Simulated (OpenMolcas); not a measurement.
# triplet SiH2: a chain of runs

Aim: the energy (UHF/pcseg-0), then the energy (CASSCF(2,2)/pcseg-0), then a single-point energy (CASPT2(2,2)/pcseg-0), then the energy (SC-NEVPT2(2,2)/pcseg-0), then a single-point energy (MRCI(2,2)/pcseg-0) of triplet SiH2. 

The results are computed with OpenMolcas 26.06.

**What is known from experiment.**

Silylene is a bent molecule with a singlet ground state, in which silicon keeps a lone pair of largely s character and binds the two hydrogens mainly through its p orbitals, so that the H–Si–H angle lies close to a right angle. Reference works give this angle as 92.5° [1] and, for the effective r₀ structure, 92.1° [4]; the Si–H bond length is given as 0.1516 nm [1].

The compiled rotational constants of the ground vibrational level are A₀ = 8.096 cm⁻¹, B₀ = 7.021 cm⁻¹ and C₀ = 3.700 cm⁻¹ [4]. Zero-point motion lowers them slightly, by roughly 2% or less, from the constants of the static equilibrium geometry.

The lone pair also governs the lowest singlet excitation, Ã ¹B₁ ← X̃¹A₁, which promotes one of its electrons into the empty out-of-plane p orbital. Laser-induced fluorescence in silane or disilane plasmas uses excitation at 580 nm [5]. This wavelength pumps a single vibronic band, and is neither an absorption maximum nor a vertical excitation energy.

For the energy of forming the molecule from the elements, a reference work gives an enthalpy of 273 ± 2 kJ/mol for the singlet at 298 K [3]. Older compiled values are lower: kinetic work is quoted at 243, 248, 254 ± 5 and 256 ± 5 kJ/mol [1], and another compilation gives 245.2 ± 15 kJ/mol at 298 K [2]. Later work supports a value near 273 kJ/mol, which is therefore the one to set beside a calculation. The comparison requires the singlet state, since the triplet lies well above it. As compiled figures, these values suit a general check of structure and energetics better than a fine test of method.

Sources

[1] a printed reference work, on structures and heats of formation of silylenes
[2] a printed reference work, on heats of formation of free radicals
[3] a printed reference work, on enthalpies of formation of free radicals
[4] a printed reference work, on rotational constants and geometry of small molecules
[5] a printed reference work, on laser-induced fluorescence detection of plasma species

This is context; the session makes no direct comparison.

**1. The molecule**

SiH2: 3 atoms, total charge 0, spin state triplet. SMILES of the parent species: `[SiH2]`. Geometry: relaxed at PBE0-D4/def2-TZVP. That shape belongs to the parent species and isn't relaxed for this state.

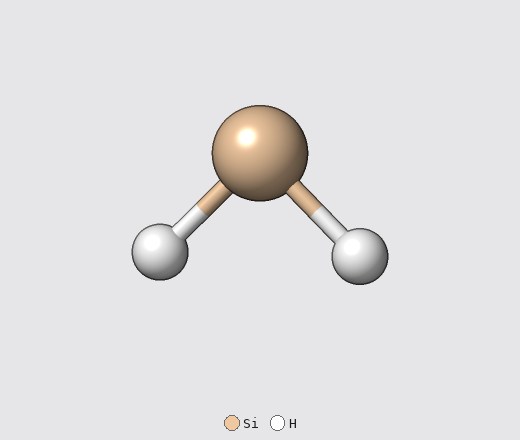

Viewed from a chosen angle; silicon light orange, hydrogen white.

**2. The energy at UHF/pcseg-0 (run 1)**

Contents of step1.input:

```
* H2Si Hartree-Fock

&gateway
 baslib
 $CurrDir
 coord
 3
 bohr
 Si    -0.92823347     0.88552566    -0.40364550
 H      1.58793686     1.09339554     0.98738190
 H     -0.65970339    -1.97892120    -0.58373640
 basis
 pcseg-0
 group
 NoSym

&seward

&scf
 uhf
 spin
 3
 scramble
 0.25
 prorbitals
 1 1
```

The basis set pcseg-0 is read from a file made from the Basis Set Exchange's data (not shown).

Command:

```sh
$ export MOLCAS_MEM=1860
$ pymolcas step1.input > step1.log
```

Log:

```text
--- Start Module: gateway ---
[...]
--- Stop Module: gateway /rc=_RC_ALL_IS_WELL_ ---
--- Start Module: seward ---
[...]
      Basis functions           17
--- Stop Module: seward /rc=_RC_ALL_IS_WELL_ ---
--- Start Module: scf ---
[...]
       Convergence after  14 Iterations
[...]
::    Total SCF energy                               -289.6078468800
[...]
      Total spin, S                                     1.0023652620
[...]
      Total electronic charge=   16.000000
      Total            charge=   -0.000000
[...]
      Dipole Moment (debye):
      Origin of the operator (angstrom)=   -0.4417    0.4214   -0.1921
                   X= -7.8305E-01               Y=  7.4708E-01               Z= -3.4051E-01           Total=  1.1346E+00
      Quadrupole Moment (debye*angstrom):
[...]
--- Stop Module: scf /rc=_RC_ALL_IS_WELL_ ---
[...]
```

It took 1.5 s on 1 thread of Arm Neoverse V2, shared host; peak memory 0.37 GiB.

**3. The energy at CASSCF(2,2)/pcseg-0 (run 2)**

Contents of step2.input:

```
&GATEWAY
  BasLib=$CurrDir
  Coord
  3
  bohr
  Si    -0.92823347     0.88552566    -0.40364550
  H      1.58793686     1.09339554     0.98738190
  H     -0.65970339    -1.97892120    -0.58373640
  Basis=pcseg-0
  Group=NoSym

&SEWARD

&RASSCF
  FileOrb=$CurrDir/step1.UnaOrb
  Spin=3
  Nactel=2 0 0
  Inactive=7
  Ras2=2
  OrbListing=Nothing
```

The basis set pcseg-0 is read from a file made from the Basis Set Exchange's data (not shown).

Command:

```sh
$ export MOLCAS_MEM=1860
$ pymolcas step2.input > step2.log
```

Log:

```text
--- Start Module: gateway ---
[...]
--- Stop Module: gateway /rc=_RC_ALL_IS_WELL_ ---
--- Start Module: seward ---
[...]
      Basis functions           17
--- Stop Module: seward /rc=_RC_ALL_IS_WELL_ ---
--- Start Module: rasscf ---
[...]
      Number of active orbitals                  2
[...]
      Spin quantum number                      1.0
[...]
      Active orbitals                            2
[...]
      Number of CSFs                             1
[...]
      Number of root(s) required                 1
[...]
      Convergence after  7 iterations
[...]
      printout of CI-coefficients larger than  0.05 for root  1
      energy=    -289.606831
      conf/sym  11     Coeff  Weight
             1  uu   1.00000 1.00000
      Natural orbitals and occupation numbers for root  1
      sym 1:   1.000000   1.000000
      ************************************************************************************************************************
      *                                                    Final results                                                     *
[...]
::    RASSCF root number  1 Total energy:   -289.60683132
[...]
      Total electronic charge=   16.000000
      Total            charge=   -0.000000
[...]
      Dipole Moment (debye):
      Origin of the operator (angstrom)=   -0.4417    0.4214   -0.1921
                   X= -7.8622E-01               Y=  7.5009E-01               Z= -3.4189E-01           Total=  1.1391E+00
      Quadrupole Moment (debye*angstrom):
[...]
--- Stop Module: rasscf /rc=_RC_ALL_IS_WELL_ ---
[...]
```

Wall time 1.4 s (1 thread of Arm Neoverse V2, shared host); peak memory 0.37 GiB.

**4. The energy at CASPT2(2,2)/pcseg-0 (run 3)**

Contents of step3.inp:

```
>>> EXPORT MOLCAS_PRINT=2
&GATEWAY
BASLIB
$CurrDir
COORD
3
bohr
Si    -0.92823347     0.88552566    -0.40364550
H      1.58793686     1.09339554     0.98738190
H     -0.65970339    -1.97892120    -0.58373640
BASIS
pcseg-0
GROUP
NoSym
&SEWARD
&RASSCF
FILEORB
$CurrDir/step2.RasOrb
SPIN
3
NACTEL
2 0 0
INACTIVE
7
RAS2
2
ORBLISTING
Nothing
&CASPT2
IMAGINARY
0.1
FROZEN
5
```

The basis set pcseg-0 is read from a file made from the Basis Set Exchange's data (not shown).

Command:

```sh
$ export MOLCAS_MEM=1860
$ pymolcas step3.inp > step3.log
```

Log:

```text
--- Start Module: gateway ---
[...]
--- Stop Module: gateway /rc=_RC_ALL_IS_WELL_ ---
[...]
      Basis functions           17
[...]
--- Start Module: rasscf ---
[...]
      Number of active orbitals                  2
[...]
      Spin quantum number                      1.0
[...]
      Active orbitals                            2
[...]
      Number of CSFs                             1
[...]
      Number of root(s) required                 1
[...]
      Convergence after  4 iterations
[...]
      printout of CI-coefficients larger than  0.05 for root  1
      energy=    -289.606831
      conf/sym  11     Coeff  Weight
             1  uu   1.00000 1.00000
      Natural orbitals and occupation numbers for root  1
      sym 1:   1.000000   1.000000
      ************************************************************************************************************************
      *                                                    Final results                                                     *
[...]
::    RASSCF root number  1 Total energy:   -289.60683132
[...]
      Total electronic charge=   16.000000
      Total            charge=   -0.000000
[...]
      Dipole Moment (debye):
      Origin of the operator (angstrom)=   -0.4417    0.4214   -0.1921
                   X= -7.8624E-01               Y=  7.5011E-01               Z= -3.4189E-01           Total=  1.1392E+00
      Quadrupole Moment (debye*angstrom):
[...]
--- Stop Module: rasscf /rc=_RC_ALL_IS_WELL_ ---
--- Start Module: caspt2 ---
[...]
 ###    WARNING: User changed nr of frozen orbitals.                         ###
 ###############################################################################
[...]
      E2 (Variational):          -0.0380732720
      Total energy:            -289.6449045926
[...]
      Reference weight:           0.98047
[...]
::    CASPT2 Root  1     Total energy:   -289.64490459
[...]
--- Stop Module: caspt2 /rc=_RC_ALL_IS_WELL_ ---
[...]
```

Wall time 1.5 s (1 thread of Arm Neoverse V2, shared host); peak memory 0.37 GiB.

**5. The energy at SC-NEVPT2(2,2)/pcseg-0 (run 4)**

Contents of step4.inp:

```
* H2Si NEVPT2
>>> EXPORT MOLCAS_PRINT=2

&gateway
  baslib = $CurrDir
  coord
  3
  bohr
  Si    -0.92823347     0.88552566    -0.40364550
  H      1.58793686     1.09339554     0.98738190
  H     -0.65970339    -1.97892120    -0.58373640
  basis = pcseg-0
  group = NoSym

&seward

&rasscf
  fileorb = $CurrDir/step2.RasOrb
  spin = 3
  nactel = 2 0 0
  inactive = 7
  ras2 = 2
  orblisting = Nothing

&caspt2
  sc-nevpt2
  frozen = 5
```

The basis set pcseg-0 is read from a file made from the Basis Set Exchange's data (not shown).

Command:

```sh
$ export MOLCAS_MEM=1860
$ pymolcas step4.inp > step4.log
```

Log:

```text
--- Start Module: gateway ---

                                              &GATEWAY

                       available to each process: 1.9 GB of memory, 1 thread

 Basis Set     1 Label: SI.PCSEG-0
 Basis set is read from library:.
 basistype.tbl is not found

 Basis Set     2 Label: H.PCSEG-0
 Basis set is read from library:.
 basistype.tbl is not found

++    Symmetry information:
      ---------------------

                    Character Table for C1

                             E
                    a        1  x, y, xy, Rz, z, xz, Ry, yz, Rx, I
--

++    Basis set information:
      ----------------------

      Basis set label: SI.PCSEG-0.........

[... 177 lines left out ...]
                                         RASSCF iterations: Energy and convergence statistics
[... 19 lines left out ...]
      printout of CI-coefficients larger than  0.05 for root  1
[... 4 lines left out ...]
      Natural orbitals and occupation numbers for root  1
[... 10 lines left out ...]
      RASSCF energy for state  1                   -289.60683132
[... 13 lines left out ...]
      Von Neumann Entropy (Root   1) =  1.00000
[... 57 lines left out ...]
      Spin density orbitals for root   1 are written to the SPDORB.1 file
[... 74 lines left out ...]
 Compute H0 matrices for state    1
[... 4 lines left out ...]
********************************************************************************
  NEVPT2 EQUATION SOLUTION
--------------------------------------------------------------------------------
 ###############################################################################
 ###    Location: AixRd                                                      ###
 ###    File: LUCIEX                                                         ###
 ###    Premature abort while reading buffer from disk                       ###
 ###    End of file reached                                                  ###
 ###############################################################################

--- Stop Module: caspt2 /rc=-6 ---

.########################.
.# Non-zero return code #.
.########################.

    Timing: Wall=1.28 User=0.97 System=0.30
```

Wall time 1.5 s (1 thread of Arm Neoverse V2, shared host); peak memory 0.37 GiB.

The job broke off with an error.

**6. A single-point energy at MRCI(2,2)/pcseg-0 (run 5)**

Contents of step5.inp:

```
* H2Si MRCI
&gateway
baslib=$CurrDir
coord
3
bohr
Si    -0.92823347     0.88552566    -0.40364550
H      1.58793686     1.09339554     0.98738190
H     -0.65970339    -1.97892120    -0.58373640
basis=pcseg-0
group=NoSym
&seward
&rasscf
fileorb=$CurrDir/step2.RasOrb
spin=3
nactel=2 0 0
inactive=7
ras2=2
orblisting=Nothing
&motra
lumorb
frozen=5
&guga
electrons=6
spin=3
inactive=2
active=2
ciall=1
&mrci
sdci
```

The basis set pcseg-0 is read from a file made from the Basis Set Exchange's data (not shown).

Command:

```sh
$ export MOLCAS_MEM=1860
$ pymolcas step5.inp > step5.log
```

Log:

```text
--- Start Module: gateway ---
[...]
--- Stop Module: gateway /rc=_RC_ALL_IS_WELL_ ---
[...]
      Basis functions           17
[...]
      Number of active orbitals                  2
[...]
      Spin quantum number                      1.0
[...]
      Active orbitals                            2
[...]
      Number of CSFs                             1
[...]
      Number of root(s) required                 1
[...]
      Convergence after  4 iterations
[...]
      printout of CI-coefficients larger than  0.05 for root  1
      energy=    -289.606831
      conf/sym  11     Coeff  Weight
             1  uu   1.00000 1.00000
      Natural orbitals and occupation numbers for root  1
      sym 1:   1.000000   1.000000
      ************************************************************************************************************************
      *                                                    Final results                                                     *
[...]
::    RASSCF root number  1 Total energy:   -289.60683132
[...]
      Dipole Moment (debye):
      Origin of the operator (angstrom)=   -0.4417    0.4214   -0.1921
                   X= -7.8624E-01               Y=  7.5011E-01               Z= -3.4189E-01           Total=  1.1392E+00
      Quadrupole Moment (debye*angstrom):
[...]
      *** WARNING: Default frozen orbitals is overwritten by user input.
      *** Default values:   2
[...]
--- Start Module: guga ---
[...]
--- Stop Module: guga /rc=_RC_ALL_IS_WELL_ ---
--- Start Module: mrci ---
[...]
       (But an ACPF correction will be computed)
       USE THE DEFAULT ACPF G-VALUE GFAC=  0.33333333333333331
[...]
                      CI ENERGY:  -289.66051527
[...]
                ACPF CORRECTION:    -0.00162747
[...]
      Total electronic charge=   16.000000
      Total            charge=   -0.000000
[...]
     ACPF CORRECTION:     -0.00162747
[...]
  CI State   1     Total energy:   -289.66051527     QDav:     -0.00247878     QACPF:     -0.00162747
[...]
--- Stop Module: mrci /rc=_RC_ALL_IS_WELL_ ---
[...]
```

Run time: 1.6 s. Hardware: 1 thread of Arm Neoverse V2, shared host; peak memory 0.37 GiB.

**7. Results**

```
                                                  quantity                value
                          run 1, UHF/pcseg-0: total energy        -289.60785 Eh
                         run 1, UHF/pcseg-0: dipole moment               1.13 D
    run 1, UHF/pcseg-0: HOMO energy (highest over α and β)             -8.70 eV
     run 1, UHF/pcseg-0: LUMO energy (lowest over α and β)             -0.26 eV
                                  run 1, UHF/pcseg-0: ⟨S²⟩                2.007
                  run 2, CASSCF(2,2)/pcseg-0: total energy        -289.60683 Eh
run 2, CASSCF(2,2)/pcseg-0: dipole moment (CASSCF density)               1.14 D
                  run 3, CASPT2(2,2)/pcseg-0: total energy        -289.64490 Eh
run 3, CASPT2(2,2)/pcseg-0: dipole moment (CASSCF density)               1.14 D
                    run 5, MRCI(2,2)/pcseg-0: total energy        -289.66052 Eh
  run 5, MRCI(2,2)/pcseg-0: dipole moment (CASSCF density)               1.14 D
                             run 4, SC-NEVPT2(2,2)/pcseg-0  no result (crashed)
```

In words: Mulliken charges (run 1, UHF/pcseg-0) run from -0.10 on H2 to +0.19 on Si1; they depend strongly on the basis. 1 of the 5 runs did not end normally.
